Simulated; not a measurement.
# SiCl2 (SMILES Cl[Si]Cl): FIC-NEVPT4(SD)(8,8)/pcseg-1 (accuracy low)

What is the vertical electron affinity of SiCl2 at FIC-NEVPT4(SD)(8,8)/pcseg-1 (accuracy low)? 

Program for the calculation: unnamed code.

6 further runs of the same task are left out: 1 for a known fault of the program, 2 that didn't finish, 3 set aside as unsound or not needed.

**Experimental background.**

Dichlorosilylene is a bent triatomic molecule with a singlet ground state, ¹A₁. The properties below are for the gas and are quoted from reference works.

Spectroscopy gives a ground-state Si–Cl bond length r₀ of 2.068 Å and a Cl–Si–Cl angle of 101.5° [4]. The r₀ length includes zero-point motion and should exceed the equilibrium length of a static calculation by a few thousandths of an ångström. The symmetric stretch ν₁ lies at 521.6 cm⁻¹ and the bend ν₂ at 200.6 cm⁻¹ [4].

The origin T₀₀ of the transition from the ground state to the excited ¹B₁ state is at 30013.5 cm⁻¹ [4], about 3.7 eV. In the excited state the bond shortens to 2.032 Å and the angle opens to 123.4° [4]. Because the angle changes by 21.9°, a vertical excitation energy calculated at the ground-state geometry lies above T₀₀; the closer counterpart is the energy difference between the two relaxed states, corrected for their zero-point energies. Laser-induced fluorescence detects the molecule in silicon chloride or chlorine plasmas with excitation at 320 nm [5]. That photon energy is about 0.15 eV above the origin, so the wavelength does not mark the origin itself.

For the standard enthalpy of formation of the gas, one compilation lists −171 ± 3 kJ/mol from mass spectrometry, −167 kJ/mol from tensimetric work and −163 ± 2 kJ/mol from flow, static and equilibrium measurements [1]. Other compiled values are −169 ± 3 kJ/mol at 298 K [3] and −165.64 kJ/mol [2]. These values span 8 kJ/mol, and the stated error ranges of the two extremes do not overlap. They can expose a gross error in a calculated enthalpy but are not a fine test.

Sources

[1] a printed reference work, on structures and heats of formation of silylenes
[2] a printed reference work, on thermochemical and exergy tables of inorganic chemicals
[3] a printed reference work, on enthalpies of formation of free radicals
[4] a printed reference work, on spectroscopy of triatomic heavy carbene analogs
[5] a printed reference work, on laser-induced fluorescence detection of plasma species

This is context; the session makes no direct comparison.

## (1) The system as given

SiCl2: 3 atoms, total charge 0, spin state singlet. As SMILES, `Cl[Si]Cl`. The shape is that of a PBE0-D4/def2-TZVP optimisation.

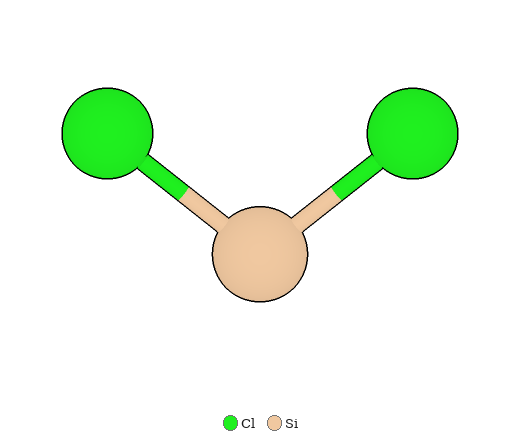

The structure, seen from a chosen angle (chlorine green, silicon light orange).

## (2) A single-point energy at FIC-NEVPT4(SD)(8,8)/pcseg-1 (accuracy low)

input.yaml

```yaml
crystal:
  periodic: [false, false, false]
  atoms:
    - {symbol: Cl, position_ang: [0.293800, 1.603800, 0.338000]}
    - {symbol: Si, position_ang: [-0.770100, -0.010400, -0.422000]}
    - {symbol: Cl, position_ang: [0.476300, -1.593400, 0.084000]}
basis:
  gaussian: {orbitals: pcseg-1.json, symmetry_tolerance_ang: 0.001}
correlation:
  method: fic_nevpt4_sd
  active_space: {window: {electrons: 8, orbitals: 8}, shells: [{species: Si, l: p, shell: 3}]}
  frozen_orbitals: {Cl: 5, Si: 5}
accuracy: low
scf: {omitted_lower_state_checks: [orbital_swaps]}
output: {orbitals: {seedname: orbitals}}
```

The basis set pcseg-1 is read from a file made from the Basis Set Exchange's data (not shown).

Run with:

```sh
$ dft run input.yaml --threads 1 --pin off --max-ram 2610MiB --events-out events.jsonl --progress --plain --runs-dir runs
```

The program printed:

```text
Warning: RAYON_NUM_THREADS=1 ignored (pool sized by the plan → 1); use --threads N
Functional definition: HF
  name "HF"
  exchange = exact_x
  correlation = 0
these checks for a lower state are left out or cut short: orbital_swaps
898 factors; integrals over basis functions are off by at most 1.7e-7 eV
mean field evaluation 1: about -32867.5211 eV, gradient 1.6e1 eV
mean field evaluation 2: about -32867.7132 eV, gradient 1.6e1 eV
mean field evaluation 4: about -32868.7343 eV, gradient 1.4e0 eV
mean field evaluation 8: about -32868.7670 eV, gradient 3.9e-5 eV
mean field -32868.76696417 eV, -1207.9049066826 hartree, gradient 7.7e-6 eV, S^2 0.000000; 0 other end points of the search recorded, 0 dependent functions left out; unrestricted orbitals would lower it
reference -32868.76696417 eV, -1207.9049066826 hartree; 24, 24 occupied and 30, 30 virtual orbitals, 898 factors
state -32869.88294761 eV, -1207.9459183178 hartree
state -32869.88294761 eV, -1207.9459183178 hartree; corrected -32878.94820095 eV, -1208.2790602335 hartree
Total energy: -32878.94820095 eV, -1208.2790602335 hartree
Checks for a lower state left out: starts, orbital_swaps
```

Wall time 11 s (1 thread of Arm Neoverse N1, shared host); peak memory 0.24 GiB.

## (3) The doublet anion

input.yaml

```yaml
crystal:
  periodic: [false, false, false]
  atoms:
    - {symbol: Cl, position_ang: [0.293800, 1.603800, 0.338000]}
    - {symbol: Si, position_ang: [-0.770100, -0.010400, -0.422000]}
    - {symbol: Cl, position_ang: [0.476300, -1.593400, 0.084000]}
basis:
  gaussian: {orbitals: pcseg-1.json, symmetry_tolerance_ang: 0.001}
accuracy: low
output: {orbitals: {seedname: orbitals}}
scf: {omitted_lower_state_checks: [orbital_swaps]}
total_charge: -1
correlation:
  method: fic_nevpt4_sd
  active_space: {window: {electrons: 9, orbitals: 8}, shells: [{species: Si, l: p, shell: 3}]}
  frozen_orbitals: {Cl: 5, Si: 5}
magnetization: {spin_polarized: false, initial_magnetization: 1}
```

The basis set pcseg-1 is read from a file made from the Basis Set Exchange's data (not shown).

Run with:

```sh
$ dft run input.yaml --threads 1 --pin off --max-ram 2610MiB --events-out events.jsonl --progress --plain --runs-dir runs
```

The program printed:

```text
Warning: RAYON_NUM_THREADS=1 ignored (pool sized by the plan → 1); use --threads N
[... 4 set-up lines as earlier in the session ...]
these checks for a lower state are left out or cut short: orbital_swaps
900 factors; integrals over basis functions are off by at most 1.7e-7 eV
mean field evaluation 1: about -32868.4656 eV, gradient 1.3e1 eV
mean field evaluation 2: about -32868.5701 eV, gradient 1.3e1 eV
mean field evaluation 4: about -32869.3823 eV, gradient 1.1e0 eV
mean field evaluation 8: about -32869.3995 eV, gradient 2.9e-1 eV
mean field -32869.40010974 eV, -1207.9281743533 hartree, gradient 1.1e-6 eV, S^2 0.750000; 0 other end points of the search recorded, 0 dependent functions left out
reference -32869.40010974 eV, -1207.9281743533 hartree; 25, 24 occupied and 29, 30 virtual orbitals, 900 factors
state -32870.23544984 eV, -1207.9588725357 hartree
state -32870.23544984 eV, -1207.9588725357 hartree; corrected -32879.57628468 eV, -1208.3021418846 hartree
Total energy: -32879.57628468 eV, -1208.3021418846 hartree
Checks for a lower state left out: starts, orbital_swaps
```

Wall time 10 s (1 thread of Arm Neoverse N1, shared host); peak memory 0.24 GiB.

## (4) Results

Level: FIC-NEVPT4(SD)(8,8)/pcseg-1 (accuracy low).

| quantity | value |
| --- | --- |
| singlet SiCl2: total energy | -1208.27906 Eh |
| doublet anion: total energy | -1208.30214 Eh |
| vertical electron affinity (to the doublet anion) | 0.628 eV |

**Reading.** At fixed nuclei the extra electron is bound by 0.63 eV (14.5 kcal/mol). The basis has no diffuse functions, so the error can be as large as this value. The restricted solution (singlet SiCl2) is unstable to spin breaking: an unrestricted one lies lower. The accuracy setting (singlet SiCl2) is loose, so the last digits carry no meaning. The accuracy setting (doublet anion) is loose, so the last digits carry no meaning.
